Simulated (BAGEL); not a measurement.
**As2 (SMILES [As]#[As]) at HF/6-31G(d) (density fitting with cc-pvqz-jkfit, spherical functions)**

Aim: the vertical electron affinity of As2 at HF/6-31G* (density fitting with cc-pvqz-jkfit, spherical functions), from 2 runs. 

The calculation is run with BAGEL 1.2.2.

4 further runs of the same task are left out: 4 set aside as unsound or not needed.

**What is known from experiment.**

The values describe the free arsenic dimer and come from reference works. For the ground state, X ¹Σg⁺, the compiled equilibrium bond length is 2.103 Å [1] and the compiled harmonic frequency ωe is 429.6 cm⁻¹ [1]. Both refer to the minimum of the potential curve, so a computed bond length and harmonic frequency can be set directly beside them.

The dissociation energy is given as 3.96 eV [1], 91 kcal/mol [3] and 91.6 kcal/mol [4], the last being an old compiled value. The three agree to within 1 kcal/mol, but reference works often draw on the same measurements, so this need not be independent confirmation. The energy is that of breaking the whole triple bond, and the separated atoms have to be computed in their spin-polarised quartet ground state.

The first ionisation potential is compiled as 9.69 eV [2]. It is a difference in total energy between cation and molecule, not an orbital energy.

The enthalpy of formation of the gas from the elements is listed as 53.30 kcal/mol at 0 K [5] and 53.1 kcal/mol at 298.15 K [5]. These are old values and later evaluations are lower, so neither is a sound benchmark. The comparison would also test the description of solid arsenic, the reference state, as much as that of the molecule.

Sources

[1] a printed reference work, on molecular orbitals and spectroscopic parameters of dimers
[2] a printed reference work, on ionic radii, ionisation potentials and electron affinities
[3] a printed reference work, on polar covalent bond energies of small molecules
[4] a printed reference work, on covalent bond energies and electronegativity of elements
[5] a printed reference work, on standard thermochemical data for arsenic and barium compounds

This is context; the session makes no direct comparison.

## Step 1: The system as given

As2: 2 atoms, total charge 0, spin state singlet. As SMILES, `[As]#[As]`. The coordinates come from a PBE0-D4/def2-TZVP relaxation.

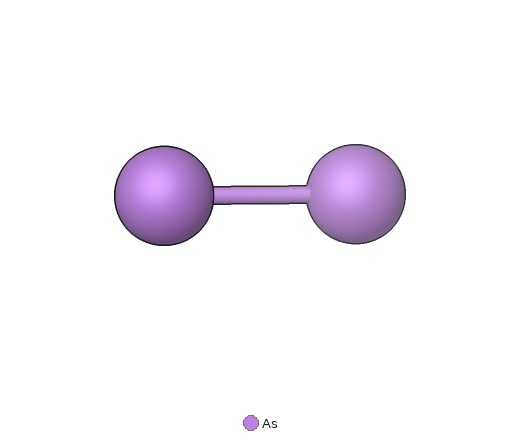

The structure, seen from a chosen angle (arsenic purple).

## Step 2: The energy at HF/6-31G(d) (density fitting with cc-pvqz-jkfit, spherical functions)

Input file job.json:

```json
{ "bagel": [

{
  "title": "molecule",
  "basis": "6-31gs.json",
  "df_basis": "cc-pvqz-jkfit",
  "angstrom": true,
  "geometry": [
    { "atom": "As", "xyz": [       0.000000,       0.000000,       0.002480 ] },
    { "atom": "As", "xyz": [       0.000000,       0.000000,       2.091490 ] }
  ]
},

{
  "title": "hf"
},

{
  "title": "print",
  "file": "orbitals.molden",
  "orbitals": true
}

]}
```

The basis set 6-31G* is read from a file made from the Basis Set Exchange's data (not shown).

Started as:

```bash
$ BAGEL_NUM_THREADS=1 BAGEL job.json > job.out
```

The program printed:

```text
* using 1 threads per process

  ===============================================================
  ===============================================================

  *** Geometry ***

  { "atom" : "As", "xyz" : [      0.000000,      0.000000,      0.004687 ] },
  { "atom" : "As", "xyz" : [      0.000000,      0.000000,      3.952343 ] },

  Number of auxiliary basis functions:      436

  Since a DF basis is specified, we compute 2- and 3-index integrals:
    o Being stored without compression. Storage requirement is 0.014 GB

  Number of basis functions:       64
  Number of electrons      :       66

    * METHOD: MOLECULE                             0.20

  *** RHF ***

  === Nuclear Repulsion ===
   275.8598486458

      * DIIS with orbital gradients will be used.

  === RHF iteration (6-31gs.json) ===
      0      -4467.80101124          0.00558672           0.04
      1      -4467.81441696          0.00312698           0.04
      2      -4467.81651067          0.00050086           0.04
      3      -4467.81680958          0.00009017           0.04
      4      -4467.81681587          0.00000969           0.04
      5      -4467.81681594          0.00000162           0.04
      6      -4467.81681594          0.00000043           0.04
      7      -4467.81681594          0.00000008           0.04
      8      -4467.81681594          0.00000001           0.04
      9      -4467.81681594          0.00000000           0.04
    * SCF iteration converged.

    * Permanent dipole moment:
           (    0.000000,     0.000000,    -0.000000) a.u.

    * METHOD: HF                                   0.52

    * METHOD: PRINT                                0.01

  ===============================================================
```

Wall time 0.86 s (1 thread of Arm Neoverse V1, shared host).

## Step 3: The doublet anion, same level

Input file input.json:

```json
{ "bagel" : [

{
  "title" : "molecule",
  "basis" : "6-31gs.json",
  "df_basis" : "cc-pvqz-jkfit",
  "angstrom" : true,
  "geometry" : [
    { "atom" : "As", "xyz" : [    0.000000,    0.000000,    0.002480 ] },
    { "atom" : "As", "xyz" : [    0.000000,    0.000000,    2.091490 ] }
  ]
},
{ "title" : "uhf", "charge" : -1, "nopen" : 1 },
{ "title" : "print", "file" : "orbitals.molden", "orbitals" : true }

]}
```

The basis set 6-31G* is read from a file made from the Basis Set Exchange's data (not shown).

Started as:

```bash
$ BAGEL_NUM_THREADS=1 BAGEL input.json > input.out
```

The program printed:

```text
* using 1 threads per process

  ===============================================================
  ===============================================================

  *** Geometry ***

  { "atom" : "As", "xyz" : [      0.000000,      0.000000,      0.004687 ] },
  { "atom" : "As", "xyz" : [      0.000000,      0.000000,      3.952343 ] },

  Number of auxiliary basis functions:      436

  Since a DF basis is specified, we compute 2- and 3-index integrals:
    o Being stored without compression. Storage requirement is 0.014 GB

  Number of basis functions:       64
  Number of electrons      :       66

    * METHOD: MOLECULE                             0.21

  *** Open-shell HF ***

  === Nuclear Repulsion ===
   275.8598486458

      * DIIS with orbital gradients will be used.

  === UHF iteration (6-31gs.json) ===
      0      -4467.77636477          0.01702902           0.12
      1      -4467.81843812          0.01169632           0.12
      2      -4467.82480312          0.00628569           0.12
      3      -4467.82673435          0.00042262           0.12
      4      -4467.82682025          0.00015086           0.12
      5      -4467.82683371          0.00001641           0.12
      6      -4467.82683454          0.00000361           0.12
      7      -4467.82683463          0.00000074           0.12
      8      -4467.82683464          0.00000030           0.12
      9      -4467.82683464          0.00000011           0.12
     10      -4467.82683464          0.00000002           0.12
     11      -4467.82683464          0.00000001           0.12
    * SCF iteration converged.

    * S^2 (UHF) is 0.7632

    * Permanent dipole moment:
           (    0.000000,     0.000000,     0.000000) a.u.

    * METHOD: UHF                                  1.60

    * METHOD: PRINT                                0.01

  ===============================================================
```

Run time: 2 s. Hardware: 1 thread of Arm Neoverse V1, shared host.

## Step 4: Results

At HF/6-31G* (density fitting with cc-pvqz-jkfit, spherical functions):

| quantity | value |
| --- | --- |
| singlet As2: total energy | -4467.81682 Eh |
| singlet As2: dipole moment | 0.00 D |
| singlet As2: HOMO energy | -9.33 eV |
| singlet As2: LUMO energy | 0.22 eV |
| singlet As2: HOMO–LUMO gap | 9.55 eV |
| doublet anion: total energy | -4467.82683 Eh |
| doublet anion: ⟨S²⟩ | 0.763 |
| vertical electron affinity (to the doublet anion) | 0.273 eV |

What this shows: At fixed nuclei the extra electron is bound by 0.27 eV (26.3 kJ/mol). The basis has no diffuse functions, so the error can be as large as this value.
